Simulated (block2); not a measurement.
# DMRG/STO-3G run of BrCl (bromine chloride)

Aim: the vertical electron affinity of BrCl (bromine chloride) at DMRG/STO-3G, from 2 runs. 

Program for the calculation: block2 0.5.4.

2 further runs of the same task are left out: 1 that didn't finish, 1 set aside as unsound or not needed.

**What is known from experiment.**

The values below refer to the gaseous diatomic molecule and come from reference works.

Microwave spectroscopy gives an equilibrium bond length r_e of 2.136091 ± 0.000021 Å [4]. Other compiled bond lengths are 2.138 Å [6] and 2.14 Å, the latter resting mainly on molecular spectroscopy [5]. Because r_e refers to the minimum of the potential curve, it can be compared directly with a calculated minimum, without a vibrational correction.

The energy for dissociation into gaseous Br and Cl atoms is listed as 51.5 kcal/mol at 298 K [1]. Compiled bond energies are 51.5 kcal/mol [2] and 52.1 kcal/mol [3]. The formation enthalpy at 298 K, combined with the well-known enthalpies of the atoms, leads to slightly more than 52 kcal/mol, which favours the higher figure at that temperature. A static calculation without spin–orbit coupling should give a larger well depth. Fine structure of the separated atoms, chiefly bromine, lowers the measured energy by about 4 kcal/mol, and zero-point motion lowers it by a further 0.6 kcal/mol or so. Thermal enthalpy at 298 K restores about 0.7 kcal/mol.

The standard enthalpy of formation of the gas is 14.6 kJ/mol [7], also given as 3.50 kcal/mol at 298 K [8]. At 0 K it is 5.28 kcal/mol [9]. The two temperatures involve different reference states, since bromine is liquid at 298 K and crystalline at 0 K.

The electric dipole moment has a magnitude of 0.52 D [10].

The nuclear quadrupole coupling constant eQq/h of ³⁵Cl, from hyperfine structure in the microwave rotational spectrum, is −103.6 MHz [12]; a 1955 compilation gives the same magnitude [11]. This is an early value, and later microwave work puts the magnitude roughly 1 % lower. For ⁷⁹Br the magnitude is 876.8 MHz [11].

Sources

[1] a printed reference work, on bond dissociation energies of gaseous molecules
[2] a printed reference work, on lone pairs, electronegativity and diatomic bond energies
[3] a printed reference work, on bond properties of heteronuclear diatomic molecules
[4] a printed reference work, on nuclear moments and diatomic microwave bond lengths
[5] a printed reference work, on bond energies and bond lengths of simple molecules
[6] a printed reference work, on bond force constants and lengths of diatomic molecules
[7] a printed reference work, on standard thermodynamic properties of inorganic substances
[8] a printed reference work, on thermodynamic properties of gaseous interhalogen compounds
[9] a printed reference work, on thermochemical properties of bromine and cadmium compounds
[10] a printed reference work, on molecular shape, bond polarity and dipole moments
[11] a printed reference work, on nuclear quadrupole coupling in diatomic halides
[12] a printed reference work, on nuclear quadrupole coupling constants and chemical bonding

The runs below aren't set against these values.

**1. Starting point**

BrCl has 2 atoms, charge 0, and is taken as a singlet. As SMILES, `ClBr`. Geometry: the measured bond length.

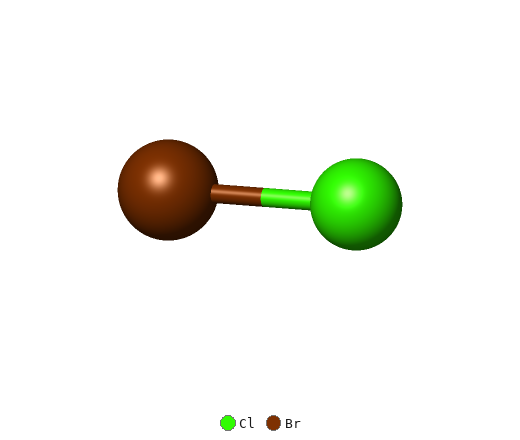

Viewed from a chosen angle; chlorine green, bromine brown.

**2. The energy at DMRG/STO-3G**

make_fcidump.py reads:

```python
from pyscf import ao2mo, cc, dft, gto, mcscf, mp, scf
from pyscf.tools import fcidump

mol = gto.M(atom=[
    ("Cl", (0.000000, 0.000000, 0.000000)),
    ("Br", (0.000000, 0.000000, 2.136065)),
], basis="sto-3g", verbose=3, max_memory=2000)
print("basis functions = %d" % (mol.nao))
mf = scf.RHF(mol)
mf.conv_tol = 1e-10
mf.max_cycle = 200
mf.kernel()
if not mf.converged:
    mf = mf.newton().run(mf.mo_coeff, mf.mo_occ)
print(f"E(SCF) = {mf.e_tot:.10f}")
# MP2, CCSD and CCSD(T) with the same frozen core
ref = mf
pt = mp.MP2(ref, frozen=14).run()
mycc = cc.CCSD(ref, frozen=14)
mycc.max_cycle = 150
mycc.kernel()
print("E(MP2) = %.10f" % (pt.e_tot))
if mycc.converged:
    print(f"CCSD total energy = {mycc.e_tot:.10f}")
    print("E(CCSD(T)) = %.10f" % (mycc.e_tot + mycc.ccsd_t()))
    print(f"T1 diagnostic = {mycc.get_t1_diagnostic():.4f}")
# a few density functionals on the same geometry and basis
ks = dft.RKS(mol, xc="lda,vwn5").set(conv_tol=1e-9, verbose=3).run()
if ks.converged:
    print(f"E(SVWN5) = {ks.e_tot:.8f}")
ks = dft.RKS(mol, xc="revpbe").set(conv_tol=1e-9, verbose=3).run()
if ks.converged:
    print(f"E(revPBE) = {ks.e_tot:.8f}")
ks = dft.RKS(mol, xc="tpssh").set(conv_tol=1e-9, verbose=3).run()
if ks.converged:
    print("E(TPSSh) = %.8f" % (ks.e_tot))
ks = dft.RKS(mol, xc="tpss").set(conv_tol=1e-9, verbose=3).run()
if ks.converged:
    print(f"E(TPSS) = {ks.e_tot:.8f}")
# natural orbitals of MP2 give a compact matrix product state
occ_no, mo = mcscf.addons.make_natural_orbitals(mp.MP2(mf, frozen=14).run())
mf.mo_coeff = mo
# write the integrals of the correlated orbitals
cas = mcscf.CASCI(mf, 13, 24)
h1, ecore = cas.get_h1eff()
fcidump.from_integrals("FCIDUMP", h1, cas.get_h2eff(), 13, 24, nuc=ecore, ms=0)
# exact diagonalisation in the same space
ci = mcscf.CASCI(mf, 13, (12, 12))
ci.fix_spin_(ss=0)
ci.fcisolver.conv_tol = 1e-10
ci.fcisolver.max_cycle = 200
ci.kernel()
print(f"exact diagonalisation = {ci.e_tot:.10f}")
```

input.conf reads:

```
sym c1
orbitals FCIDUMP
nelec 24
spin 0
irrep 1
schedule
0 12 1E-09 1E-03
2 25 1E-09 1E-04
5 50 1E-09 1E-04
9 100 1E-09 1E-05
13 100 1E-10 0.0
end
maxiter 19
sweep_tol 1E-06
fiedler
mem 1g
num_thrds 1
prefix ./tmp
outputlevel 2
onepdm
```

Launch:

```console
$ python make_fcidump.py && block2main input.conf
```

What it wrote:

```text
$ python make_fcidump.py
basis functions = 27
converged SCF energy = -2999.22630002151
E(SCF) = -2999.2263000215
E(RMP2) = -2999.2434413796  E_corr = -0.0171413580944131
E(SCS-RMP2) = -2999.24686965122  E_corr = -0.0205696297132957
E(CCSD) = -2999.251642187187  E_corr = -0.0253421656803971
E(MP2) = -2999.2434413796
CCSD total energy = -2999.2516421872
CCSD(T) correction = 1.01006982750196e-19
E(CCSD(T)) = -2999.2516421872
T1 diagnostic = 0.0031
converged SCF energy = -2995.87835419041
E(SVWN5) = -2995.87835419
converged SCF energy = -3000.85345856513
E(revPBE) = -3000.85345857
converged SCF energy = -3001.17130856331
E(TPSSh) = -3001.17130856
converged SCF energy = -3001.11196859655
E(TPSS) = -3001.11196860
E(RMP2) = -2999.2434413796  E_corr = -0.0171413580944131
E(SCS-RMP2) = -2999.24686965122  E_corr = -0.0205696297132957
CASCI E = -2999.25164216539  E(CI) = -194.022751178725  S^2 = 0.0000000
exact diagonalisation = -2999.2516421654

$ block2main input.conf

********************************** INPUT START **********************************
sym                                                             c1
orbitals                                                   FCIDUMP
nelec                                                           24
spin                                                             0
irrep                                                            1
maxiter                                                         19
sweep_tol                                                    1E-06
fiedler
mem                                                             1g
num_thrds                                                        1
prefix                                                       ./tmp
outputlevel                                                      2
[... 60 lines left out ...]
 --> Site =    9-  10 .. Mmps =   12 Ndav =   3 E =  -2999.2439600246 Error = 9.02e-12 FLOPS = 6.28e+07 Tdav = 0.00 T = 0.02
[... 33 lines left out ...]
 --> Site =    1-   2 .. Mmps =    6 Ndav =   1 E =  -2999.2515656960 Error = 0.00e+00 FLOPS = 2.41e+07 Tdav = 0.00 T = 0.02
[... 24 lines left out ...]
 <-- Site =    6-   7 .. Mmps =   12 Ndav =   1 E =  -2999.2516388968 Error = 2.33e-16 FLOPS = 6.32e+07 Tdav = 0.00 T = 0.06
[... 24 lines left out ...]
 --> Site =    9-  10 .. Mmps =   13 Ndav =   1 E =  -2999.2516421611 Error = 6.03e-16 FLOPS = 1.61e+06 Tdav = 0.01 T = 0.06
[... 33 lines left out ...]
 --> Site =    1-   2 .. Mmps =    6 Ndav =   1 E =  -2999.2516421645 Error = 0.00e+00 FLOPS = 3.78e+07 Tdav = 0.00 T = 0.01
[... 24 lines left out ...]
 <-- Site =    6-   7 .. Mmps =   12 Ndav =   1 E =  -2999.2516421645 Error = 5.01e-18 FLOPS = 3.41e+07 Tdav = 0.00 T = 0.05
[... 24 lines left out ...]
 --> Site =    9-  10 .. Mmps =   13 Ndav =   1 E =  -2999.2516421645 Error = 6.75e-17 FLOPS = 4.58e+07 Tdav = 0.00 T = 0.02
[... 33 lines left out ...]
 --> Site =    1-   2 .. Mmps =    6 Ndav =   1 E =  -2999.2516421645 Error = 0.00e+00 FLOPS = 3.58e+07 Tdav = 0.00 T = 0.02
[... 24 lines left out ...]
 <-- Site =    6-   7 .. Mmps =   10 Ndav =   1 E =  -2999.2516421645 Error = 4.02e-15 FLOPS = 6.06e+07 Tdav = 0.00 T = 0.01
[... 24 lines left out ...]
 --> Site =    9-  10 .. Mmps =   13 Ndav =   1 E =  -2999.2516421645 Error = 8.57e-17 FLOPS = 3.25e+07 Tdav = 0.00 T = 0.01
[... 17 lines left out ...]
 <-- Site =    5-   6 .. Mmps =    6 Ndav =   2 E =  -2999.2516421652 Error = 1.59e-15 FLOPS = 5.76e+07 Tdav = 0.00 T = 0.03
 <-- Site =    4-   5 .. Mmps =    6 Ndav =   1 E =  -2999.2516421652 Error = 3.06e-16 FLOPS = 3.10e+07 Tdav = 0.00 T = 0.01
 <-- Site =    3-   4 .. Mmps =    6 Ndav =   2 E =  -2999.2516421653 Error = 6.31e-22 FLOPS = 3.25e+07 Tdav = 0.00 T = 0.01
 <-- Site =    2-   3 .. Mmps =    5 Ndav =   1 E =  -2999.2516421653 Error = 1.11e-18 FLOPS = 2.46e+07 Tdav = 0.00 T = 0.01
 <-- Site =    1-   2 .. Mmps =    4 Ndav =   1 E =  -2999.2516421653 Error = 8.45e-20 FLOPS = 9.15e+06 Tdav = 0.00 T = 0.03
 <-- Site =    0-   1 .. Mmps =    3 Ndav =   1 E =  -2999.2516421653 Error = 1.97e-20 FLOPS = 4.40e+06 Tdav = 0.00 T = 0.03
[... 9 lines left out ...]
DMRG Energy = -2999.251642165329486
[... 33 lines left out ...]
Expectation | Direction =  forward | BRA bond dimension =   16 | KET bond dimension =   16
 --> Site =    0-   1 .. Nterms =           25 Error =  0.000000000000/ 0.000000000000 FLOPS = 1.84e+05 Tmult = 0.00 T = 0.03
 --> Site =    1-   2 .. Nterms =           23 Error =  0.000000000000/ 0.000000000000 FLOPS = 3.34e+06 Tmult = 0.00 T = 0.02
 --> Site =    2-   3 .. Nterms =           21 Error =  0.000000000000/ 0.000000000000 FLOPS = 6.44e+06 Tmult = 0.00 T = 0.02
 --> Site =    3-   4 .. Nterms =           19 Error =  0.000000000000/ 0.000000000000 FLOPS = 5.53e+06 Tmult = 0.00 T = 0.01
 --> Site =    4-   5 .. Nterms =           17 Error =  0.000000000000/ 0.000000000000 FLOPS = 4.44e+06 Tmult = 0.00 T = 0.00
 --> Site =    5-   6 .. Nterms =           15 Error =  0.000000000000/ 0.000000000000 FLOPS = 8.15e+06 Tmult = 0.00 T = 0.01
 --> Site =    6-   7 .. Nterms =           13 Error =  0.000000000000/ 0.000000000000 FLOPS = 2.72e+06 Tmult = 0.00 T = 0.01
 --> Site =    7-   8 .. Nterms =           11 Error =  0.000000000000/ 0.000000000000 FLOPS = 8.46e+06 Tmult = 0.00 T = 0.01
 --> Site =    8-   9 .. Nterms =            9 Error =  0.000000000000/ 0.000000000000 FLOPS = 3.97e+06 Tmult = 0.00 T = 0.01
 --> Site =    9-  10 .. Nterms =            7 Error =  0.000000000000/ 0.000000000000 FLOPS = 3.72e+06 Tmult = 0.00 T = 0.01
 --> Site =   10-  11 .. Nterms =            5 Error =  0.000000000000/ 0.000000000000 FLOPS = 7.70e+05 Tmult = 0.00 T = 0.01
 --> Site =   11-  12 .. Nterms =            4 Error =  0.000000000000/ 0.000000000000 FLOPS = 7.77e+05 Tmult = 0.00 T = 0.01
Time elapsed =      0.140
Time sweep =        0.140 | 11.1 KFLOP/SWP
 | Dmem = 1.62 KB (21%) | Imem = 1.61 KB (91%) | Hmem = 6.73 KB | Wmem = 360 B | MaxBmem = 720 B | MaxRmem = 880 B
 | Tread = 0.003 | Twrite = 0.005 | Tfpread = 0.002 | Tfpwrite = 0.000 | data = 4.97 KB | cpsd = 3.50 KB | Tasync = 0.000
 | Trot = 0.001 | Tctr = 0.000 | Tint = 0.000 | Tmid = 0.000 | Tdctr = 0.000 | Tdiag = 0.001 | Tinfo = 0.002
 | Teff = 0.004 | Texpt = 0.005 | Tblk = 0.125 | Tmve = 0.014

NPDM Sorting | Nsites =    13 | Nmaxops =  2 | DotSite = 2 | SymbolFree = T | Compressed = T | LowMem = F | Mem = 1.32 KB
 Site =     0 ..  T = 0.000
 Site =     1 ..  T = 0.000
 Site =     2 ..  T = 0.000
 Site =     3 ..  T = 0.000
 Site =     4 ..  T = 0.000
 Site =     5 ..  T = 0.000
 Site =     6 ..  T = 0.000
 Site =     7 ..  T = 0.000
 Site =     8 ..  T = 0.000
 Site =     9 ..  T = 0.000
 Site =    10 ..  T = 0.000
 Site =    11 ..  T = 0.000
Ttotal =      0.001

DMRG OCC =   2.000 2.000 2.000 2.000 2.000 2.000 2.000 2.000 1.998 1.998 1.998 1.948 0.059
```

Run time: 31 s. Hardware: 1 thread of Intel Xeon at 2.50GHz (Skylake/Cascade Lake), shared host; peak memory 0.19 GiB.

**3. The doublet anion: the energy at DMRG/STO-3G**

prepare.py reads:

```python
from pyscf import ao2mo, dft, gto, mcscf, mp, scf
from pyscf.tools import fcidump

mol = gto.M(atom="""
Cl     0.000000     0.000000     0.000000
Br     0.000000     0.000000     2.136065
""", basis="sto-3g", charge=-1, spin=1, verbose=3, max_memory=2000)
print("basis functions = %d" % (mol.nao))
mf = scf.ROHF(mol)
mf.conv_tol = 1e-10
mf.max_cycle = 200
mf.kernel()
if not mf.converged:
    mf = mf.newton().run(mf.mo_coeff, mf.mo_occ)
print("reference energy = %.10f" % (mf.e_tot))
# a few density functionals on the same geometry and basis
ks = dft.UKS(mol, xc="lda,vwn5").set(conv_tol=1e-9, verbose=3).run(mf.make_rdm1())
if ks.converged:
    print(f"E(SVWN5) = {ks.e_tot:.8f}")
ks = dft.UKS(mol, xc="revpbe").set(conv_tol=1e-9, verbose=3).run(mf.make_rdm1())
if ks.converged:
    print(f"E(revPBE) = {ks.e_tot:.8f}")
ks = dft.UKS(mol, xc="tpssh").set(conv_tol=1e-9, verbose=3).run(mf.make_rdm1())
if ks.converged:
    print(f"E(TPSSh) = {ks.e_tot:.8f}")
ks = dft.UKS(mol, xc="tpss").set(conv_tol=1e-9, verbose=3).run(mf.make_rdm1())
if ks.converged:
    print("E(TPSS) = %.8f" % (ks.e_tot))
# rotate to MP2 natural orbitals
occ_no, mo = mcscf.addons.make_natural_orbitals(mp.MP2(mf.to_uhf(), frozen=14).run())
mf.mo_coeff = mo
# write the integrals of the correlated orbitals
cas = mcscf.CASCI(mf, 13, 25)
h1, ecore = cas.get_h1eff()
fcidump.from_integrals("FCIDUMP", h1, cas.get_h2eff(), 13, 25, nuc=ecore, ms=1)
# FCI check
ci = mcscf.CASCI(mf, 13, (13, 12))
ci.fix_spin_(ss=0.75)
ci.fcisolver.conv_tol = 1e-10
ci.fcisolver.max_cycle = 200
ci.kernel()
print("E(FCI) = %.10f" % (ci.e_tot))
```

dmrg.conf reads:

```
sym c1
orbitals FCIDUMP
nelec 25
spin 1
irrep 1
occ 2 2 2 2 2 2 2 2 2 2 2 2 1
cbias 0.1
schedule
0 50 1E-07 1E-04
4 75 1E-07 1E-04
8 100 1E-07 1E-05
12 100 1E-08 0.0
end
maxiter 18
sweep_tol 1E-06
fiedler
mem 1g
num_thrds 1
prefix ./tmp
outputlevel 2
onepdm
```

Launch:

```console
$ python prepare.py && block2main dmrg.conf
```

What it wrote:

```text
$ python prepare.py
basis functions = 27
converged SCF energy = -2999.07711533275
reference energy = -2999.0771153327
converged SCF energy = -2995.74512869587  <S^2> = 0.75  2S+1 = 2
E(SVWN5) = -2995.74512870
converged SCF energy = -3000.71720467304  <S^2> = 0.75  2S+1 = 2
E(revPBE) = -3000.71720467
converged SCF energy = -3001.04156443204  <S^2> = 0.75  2S+1 = 2
E(TPSSh) = -3001.04156443
converged SCF energy = -3000.97880313478  <S^2> = 0.75  2S+1 = 2
E(TPSS) = -3000.97880313
E(UMP2) = -2999.07711533275  E_corr = 0
E(SCS-UMP2) = -2999.07711533275  E_corr = 0
CASCI E = -2999.07711533273  E(CI) = -796.707138771526  S^2 = 0.7500000
E(FCI) = -2999.0771153327

$ block2main dmrg.conf

[... 72 lines left out ...]
 --> Site =    7-   8 .. Mmps =    4 Ndav =   1 E =  -2999.0771153327 Error = 7.46e-18 FLOPS = 8.40e+04 Tdav = 0.01 T = 0.06
[... 23 lines left out ...]
 <-- Site =    1-   2 .. Mmps =    2 Ndav =   1 E =  -2999.0771153327 Error = 4.24e-22 FLOPS = 1.36e+06 Tdav = 0.00 T = 0.03
[... 32 lines left out ...]
 <-- Site =   10-  11 .. Mmps =    2 Ndav =   1 E =  -2999.0771153327 Error = 1.07e-19 FLOPS = 1.92e+06 Tdav = 0.00 T = 0.09
[... 23 lines left out ...]
 --> Site =    4-   5 .. Mmps =    4 Ndav =   1 E =  -2999.0771153327 Error = 3.61e-19 FLOPS = 1.68e+06 Tdav = 0.00 T = 0.03
[... 23 lines left out ...]
 <-- Site =    4-   5 .. Mmps =    2 Ndav =   1 E =  -2999.0771153327 Error = 2.71e-20 FLOPS = 1.52e+06 Tdav = 0.00 T = 0.10
[... 23 lines left out ...]
 --> Site =   10-  11 .. Mmps =    4 Ndav =   1 E =  -2999.0771153327 Error = 0.00e+00 FLOPS = 2.63e+06 Tdav = 0.00 T = 0.04
[... 32 lines left out ...]
 --> Site =    1-   2 .. Mmps =    3 Ndav =   1 E =  -2999.0771153327 Error = 0.00e+00 FLOPS = 6.76e+05 Tdav = 0.00 T = 0.04
[... 23 lines left out ...]
 <-- Site =    7-   8 .. Mmps =    2 Ndav =   1 E =  -2999.0771153327 Error = 1.06e-22 FLOPS = 1.96e+06 Tdav = 0.00 T = 0.12
[... 23 lines left out ...]
 --> Site =    7-   8 .. Mmps =    4 Ndav =   1 E =  -2999.0771153327 Error = 1.86e-17 FLOPS = 1.70e+06 Tdav = 0.00 T = 0.05
[... 23 lines left out ...]
 <-- Site =    1-   2 .. Mmps =    2 Ndav =   1 E =  -2999.0771153327 Error = 1.06e-22 FLOPS = 1.11e+06 Tdav = 0.00 T = 0.02
[... 16 lines left out ...]
 --> Site =    6-   7 .. Mmps =    1 Ndav =   1 E =  -2999.0771153327 Error = 0.00e+00 FLOPS = 1.47e+05 Tdav = 0.00 T = 0.02
 --> Site =    7-   8 .. Mmps =    1 Ndav =   1 E =  -2999.0771153327 Error = 0.00e+00 FLOPS = 1.60e+05 Tdav = 0.00 T = 0.02
 --> Site =    8-   9 .. Mmps =    1 Ndav =   1 E =  -2999.0771153327 Error = 0.00e+00 FLOPS = 1.15e+05 Tdav = 0.00 T = 0.02
 --> Site =    9-  10 .. Mmps =    1 Ndav =   1 E =  -2999.0771153327 Error = 0.00e+00 FLOPS = 1.14e+05 Tdav = 0.00 T = 0.02
 --> Site =   10-  11 .. Mmps =    1 Ndav =   1 E =  -2999.0771153327 Error = 0.00e+00 FLOPS = 8.01e+04 Tdav = 0.00 T = 0.01
 --> Site =   11-  12 .. Mmps =    1 Ndav =   1 E =  -2999.0771153327 Error = 0.00e+00 FLOPS = 7.89e+04 Tdav = 0.00 T = 0.01
[... 9 lines left out ...]
DMRG Energy = -2999.077115332746416
[... 33 lines left out ...]
Expectation | Direction = backward | BRA bond dimension =   50 | KET bond dimension =   50
 <-- Site =   11-  12 .. Nterms =            4 Error =  0.000000000000/ 0.000000000000 FLOPS = 1.45e+04 Tmult = 0.00 T = 0.01
 <-- Site =   10-  11 .. Nterms =            5 Error =  0.000000000000/ 0.000000000000 FLOPS = 1.67e+04 Tmult = 0.00 T = 0.01
 <-- Site =    9-  10 .. Nterms =            7 Error =  0.000000000000/ 0.000000000000 FLOPS = 2.08e+04 Tmult = 0.00 T = 0.01
 <-- Site =    8-   9 .. Nterms =            9 Error =  0.000000000000/ 0.000000000000 FLOPS = 2.71e+04 Tmult = 0.00 T = 0.01
 <-- Site =    7-   8 .. Nterms =           11 Error =  0.000000000000/ 0.000000000000 FLOPS = 2.70e+04 Tmult = 0.00 T = 0.01
 <-- Site =    6-   7 .. Nterms =           13 Error =  0.000000000000/ 0.000000000000 FLOPS = 4.43e+04 Tmult = 0.00 T = 0.01
 <-- Site =    5-   6 .. Nterms =           15 Error =  0.000000000000/ 0.000000000000 FLOPS = 2.88e+04 Tmult = 0.00 T = 0.01
 <-- Site =    4-   5 .. Nterms =           17 Error =  0.000000000000/ 0.000000000000 FLOPS = 1.15e+05 Tmult = 0.00 T = 0.01
 <-- Site =    3-   4 .. Nterms =           19 Error =  0.000000000000/ 0.000000000000 FLOPS = 1.09e+05 Tmult = 0.00 T = 0.01
 <-- Site =    2-   3 .. Nterms =           21 Error =  0.000000000000/ 0.000000000000 FLOPS = 8.55e+04 Tmult = 0.00 T = 0.02
 <-- Site =    1-   2 .. Nterms =           23 Error =  0.000000000000/ 0.000000000000 FLOPS = 1.20e+05 Tmult = 0.00 T = 0.06
 <-- Site =    0-   1 .. Nterms =           25 Error =  0.000000000000/ 0.000000000000 FLOPS = 1.43e+05 Tmult = 0.00 T = 0.03
Time elapsed =      0.184
Time sweep =        0.184 | 208 FLOP/SWP
 | Dmem = 24 B (33%) | Imem = 440 B (95%) | Hmem = 256 B | Wmem = 8 B | MaxBmem = 48 B | MaxRmem = 16 B
 | Tread = 0.001 | Twrite = 0.016 | Tfpread = 0.000 | Tfpwrite = 0.000 | data = 96 B | cpsd = 184 B | Tasync = 0.000
 | Trot = 0.001 | Tctr = 0.000 | Tint = 0.000 | Tmid = 0.000 | Tdctr = 0.000 | Tdiag = 0.000 | Tinfo = 0.004
 | Teff = 0.006 | Texpt = 0.005 | Tblk = 0.144 | Tmve = 0.039

NPDM Sorting | Nsites =    13 | Nmaxops =  2 | DotSite = 2 | SymbolFree = T | Compressed = T | LowMem = F | Mem = 1.32 KB
 Site =     0 ..  T = 0.006
 Site =     1 ..  T = 0.000
 Site =     2 ..  T = 0.000
 Site =     3 ..  T = 0.000
 Site =     4 ..  T = 0.000
 Site =     5 ..  T = 0.000
 Site =     6 ..  T = 0.000
 Site =     7 ..  T = 0.000
 Site =     8 ..  T = 0.000
 Site =     9 ..  T = 0.000
 Site =    10 ..  T = 0.000
 Site =    11 ..  T = 0.000
Ttotal =      0.006

DMRG OCC =   2.000 2.000 2.000 2.000 2.000 2.000 2.000 2.000 2.000 2.000 2.000 2.000 1.000
```

Wall time 30 s (1 thread of Intel Xeon at 2.50GHz (Skylake/Cascade Lake), shared host); peak memory 0.19 GiB.

**4. What came out**

At DMRG/STO-3G, 14 core orbitals frozen:

| quantity | value |
| --- | --- |
| run 1, DMRG/STO-3G: total energy | -2999.25164 Eh |
| run 1, DMRG/STO-3G: T1 diagnostic of the CCSD step | 0.003 |
| doublet anion: total energy | -2999.07712 Eh |
| vertical electron affinity (to the doublet anion) | -4.749 eV |

**Reading.** The anion lies 4.75 eV (458 kJ/mol) above the neutral: the electron isn't bound at this level, and such a value depends on the basis. Without diffuse functions anions come out too high. In a minimal basis such a difference can be off by several eV, whatever the method.
